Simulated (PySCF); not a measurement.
**One shape, several levels: SiH4 (silane)**

Aim: a comparison of 6 runs (B3LYP/6-31G*, B2PLYP/cc-pVTZ, BLYP/cc-pVTZ, CAM-B3LYP/cc-pVTZ, revPBE/cc-pVTZ, wB97X/cc-pVTZ) of SiH4 (silane). The job is set up through a Python script.

The calculation is run with PySCF 2.14.0.

7 further runs of the same task are left out: 7 set aside as unsound or not needed. Runs told in other sessions of the task aren't counted.

**Experimental background.**

All values here are for the gas-phase molecule and come from reference works, so they suit general comparison rather than fine tests. The Si–H bond length is given as 1.480 ± 0.005 Å [3], with 1.479 Å [1] and 1.481 Å [2] beside it.

The vibrational fundamentals include the symmetric stretch ν₁ (a₁) at 2187.0 cm⁻¹, the antisymmetric stretch ν₃ (t₂) at 2190.6 cm⁻¹ and the bend ν₄ (t₂) at 914.2 cm⁻¹ [7]. Anharmonicity puts the observed stretches roughly 80 cm⁻¹ below harmonic frequencies, far more than the gap between the two.

The standard enthalpy of formation of the gas is 34.3 kJ/mol [4]; another compilation gives 8.2 kcal/mol at 298.15 K [6], which is the same value within rounding. Relative to a static reaction energy from solid silicon and H₂, zero-point motion raises the enthalpy by about 20 kJ/mol, and thermal terms at room temperature lower it by about 10 kJ/mol.

The first ionisation energy is 11.00 ± 0.02 eV [10]. This corresponds to the adiabatic threshold; vertical ionisation lies more than 1 eV higher, because the cation distorts strongly from the tetrahedral shape.

For the Si 2p core level, Rydberg series limits in soft X-ray absorption lie at 107.2 eV (2p₃/₂) and 107.8 eV (2p₁/₂) [9]. The difference of 0.6 eV is the spin-orbit splitting. Photoelectron spectroscopy gives a Si 2p binding energy of 107.1 eV [12], slightly below both limits.

Gas-kinetic measurements give Arrhenius activation energies for hydrogen abstraction. For attack by CF₃ they are 4.9 kcal/mol with SiH₄ and 6.0 kcal/mol with SiD₄; for CH₃ they are 6.9 and 8.2 kcal/mol [8]. Deuteration thus raises the activation energy by 1.1 and 1.3 kcal/mol, in the direction expected from the lower zero-point energy of the Si–D bond. These are fitted rate parameters, not classical barrier heights.

The remaining values are less secure. The bend ν₂ (e) is listed at 974.6 cm⁻¹ [7], a little above the usual value of about 970 cm⁻¹. Stretching frequencies of 2180 cm⁻¹ (symmetric) and 2183 cm⁻¹ (antisymmetric) [1] are old and several cm⁻¹ too low. A formation enthalpy of 30.54 kJ/mol [5] is likewise an older figure, below the now usual 34 kJ/mol. The average dipole polarizability of 5.44 × 10⁻²⁴ cm³ [11] is unusually high, the usual value being about 4.8 × 10⁻²⁴ cm³.

Sources

[1] a printed reference work, on XH stretching frequencies of simple hydrides
[2] a printed reference work, on equilibrium geometries of small hydride molecules
[3] a printed reference work, on bond lengths and angles of inorganic molecules
[4] a printed reference work, on standard thermodynamic data of inorganic substances
[5] a printed reference work, on standard thermochemical data of inorganic and organic substances
[6] a printed reference work, on standard thermochemical properties of inorganic compounds
[7] a printed reference work, on vibrational frequencies of small polyatomic molecules
[8] a printed reference work, on gas-phase hydrogen abstraction by radicals from silanes
[9] a printed reference work, on synchrotron absorption and photoionization spectroscopy of molecules
[10] a printed reference work, on ionisation energies of gas-phase atoms and small molecules
[11] a printed reference work, on average electric dipole polarizabilities of molecules
[12] a printed reference work, on core-level binding energies from photoelectron spectroscopy

This is context; the session makes no direct comparison.

### 1 The system as given

The species is SiH4 (5 atoms), meant as a singlet with charge 0. SMILES: `[SiH4]`. The shape is that of a PBE0-D4/def2-TZVP optimisation.

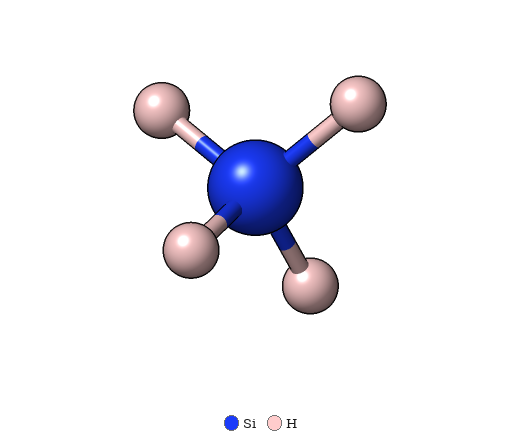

Viewed from a chosen angle; silicon blue, hydrogen pink.

### 2 A single-point energy at B3LYP/6-31G(d) (spherical functions) (run 1)

Contents of input.xyz:

```xyz
5

Si     0.000000     0.000000    -0.000100
H      0.967600    -0.688400     0.890900
H     -1.331000     0.044900     0.656000
H     -0.105100    -0.740300    -1.282600
H      0.468500     1.383800    -0.264200
```

Contents of job.py:

```python
# [SiH4]
from pyscf import gto, dft

molecule = gto.M(
    atom='input.xyz',
    verbose=3,
    max_memory=1860,
    basis='6-31g*',
)

mf = dft.RKS(molecule)
mf.xc = 'b3lyp'
mf.conv_tol = 1e-10
mf.grids.level = 5
mf.kernel()
if not mf.converged:
    mf = mf.newton().run(mf.mo_coeff, mf.mo_occ)

energy = mf.e_tot
print(f'total energy: {energy:.8f} hartree')
```

Launch:

```bash
$ OMP_NUM_THREADS=1 python job.py
```

The log of the run:

```text
converged SCF energy = -291.881964002502
total energy: -291.88196400 hartree
```

Wall time 3.6 s (1 thread of Arm Neoverse N1, shared host); peak memory 0.2 GiB.

### 3 A single-point energy at B2PLYP/cc-pVTZ (run 2)

Contents of input.py:

```python
from pyscf import gto, dft, mp

mol = gto.M(
    atom='''
Si     0.000000     0.000000    -0.000189
H      1.828499    -1.300887     1.683557
H     -2.515225     0.084849     1.239660
H     -0.198610    -1.398964    -2.423763
H      0.885337     2.615003    -0.499266
''',
    max_memory=1860,
    spin=0,
    basis='cc-pvtz',
    unit='bohr',
    charge=0,
    verbose=4,
)

mf = dft.RKS(mol)
mf.xc = '0.53*HF + 0.47*B88, 0.73*LYP'
mf.conv_tol = 1e-10
mf.grids.level = 5
mf.kernel()
if not mf.converged:
    mf = mf.newton().run(mf.mo_coeff, mf.mo_occ)

pt = mp.MP2(mf, frozen=5).run()
energy = mf.e_tot + 0.27 * pt.e_corr
print('PT2 part  %.8f' % (0.27 * pt.e_corr))
print(f'total energy: {energy:.8f} hartree')
```

Launch:

```bash
$ OMP_NUM_THREADS=1 python input.py
```

The log of the run:

```text
PySCF version 2.14.0

[... 69 lines left out ...]
converged SCF energy = -291.714202375933
[... 1 line left out ...]
******** <class 'pyscf.mp.mp2.RMP2'> ********
nocc = 4, nmo = 85
frozen orbitals 5
E(RMP2) = -291.889622386454  E_corr = -0.175420010521612
E(SCS-RMP2) = -291.908046007225  E_corr = -0.193843631291884
E_corr(same-spin) = -0.0192235169239041
E_corr(oppo-spin) = -0.156196493597708
PT2 part  -0.04736340
total energy: -291.76156578 hartree
```

It took 11 s on 1 thread of Arm Neoverse N1, shared host; peak memory 0.42 GiB.

Runs 3 to 5 aren't shown in full; the table further down has their settings and results.

### 4 The energy at wB97X/cc-pVTZ (run 6)

Contents of job.py:

```python
from pyscf import gto, dft

mol = gto.Mole()
mol.atom = '''
Si     0.000000     0.000000    -0.000100
H      0.967600    -0.688400     0.890900
H     -1.331000     0.044900     0.656000
H     -0.105100    -0.740300    -1.282600
H      0.468500     1.383800    -0.264200
'''
mol.spin = 0
mol.max_memory = 1860
mol.basis = 'cc-pvtz'
mol.verbose = 4
mol.build()

ks = dft.RKS(mol, xc='wb97x')
ks.conv_tol = 1e-10
ks.grids.level = 5
ks.kernel()
if not ks.converged:
    ks = ks.newton().run(ks.mo_coeff, ks.mo_occ)

etot = ks.e_tot
print('Final energy', etot)
```

Launch:

```bash
$ OMP_NUM_THREADS=1 python job.py
```

The log of the run:

```text
PySCF version 2.14.0

[... 68 lines left out ...]
converged SCF energy = -291.883152311287
Final energy -291.8831523112868
```

Wall time 16 s (1 thread of Arm Neoverse N1, shared host); peak memory 0.42 GiB.

### 5 Overview of the runs

| run | level | frozen core orbitals | energy (Eh) | dipole moment (D) | HOMO energy (eV) | LUMO energy (eV) | wall time |
| --- | --- | --- | --- | --- | --- | --- | --- |
| 1 | B3LYP/6-31G* (spherical functions) | – | -291.881964 | 0.00 | -9.61 | 1.40 | 3.6 s |
| 2 | B2PLYP/cc-pVTZ | 5 | -291.761566 | 0.00 | -11.12 | 2.30 | 11 s |
| 3 | BLYP/cc-pVTZ | – | -291.875593 | 0.00 | -8.43 | 0.43 | 9.9 s |
| 4 | CAM-B3LYP/cc-pVTZ | – | -291.892244 | 0.00 | -11.31 | 2.17 | 18 s |
| 5 | revPBE/cc-pVTZ | – | -291.826672 | 0.00 | -8.50 | 0.39 | 9.6 s |
| 6 | wB97X/cc-pVTZ | – | -291.883152 | 0.00 | -12.37 | 3.24 | 16 s |

### 6 What came out

| quantity | value |
| --- | --- |
| run 6: total energy | -291.88315 Eh |
| run 6: dipole moment | 0.00 D |
| run 6: HOMO energy | -12.37 eV |
| run 6: LUMO energy | 3.24 eV |
| run 6: HOMO–LUMO gap | 15.60 eV |

**Reading.** The HOMO–LUMO gap runs from 8.86 eV (BLYP/cc-pVTZ) to 15.60 eV (wB97X/cc-pVTZ). Totals of different functionals can't be ranked against each other. All runs together took 68 s, the longest 18 s.
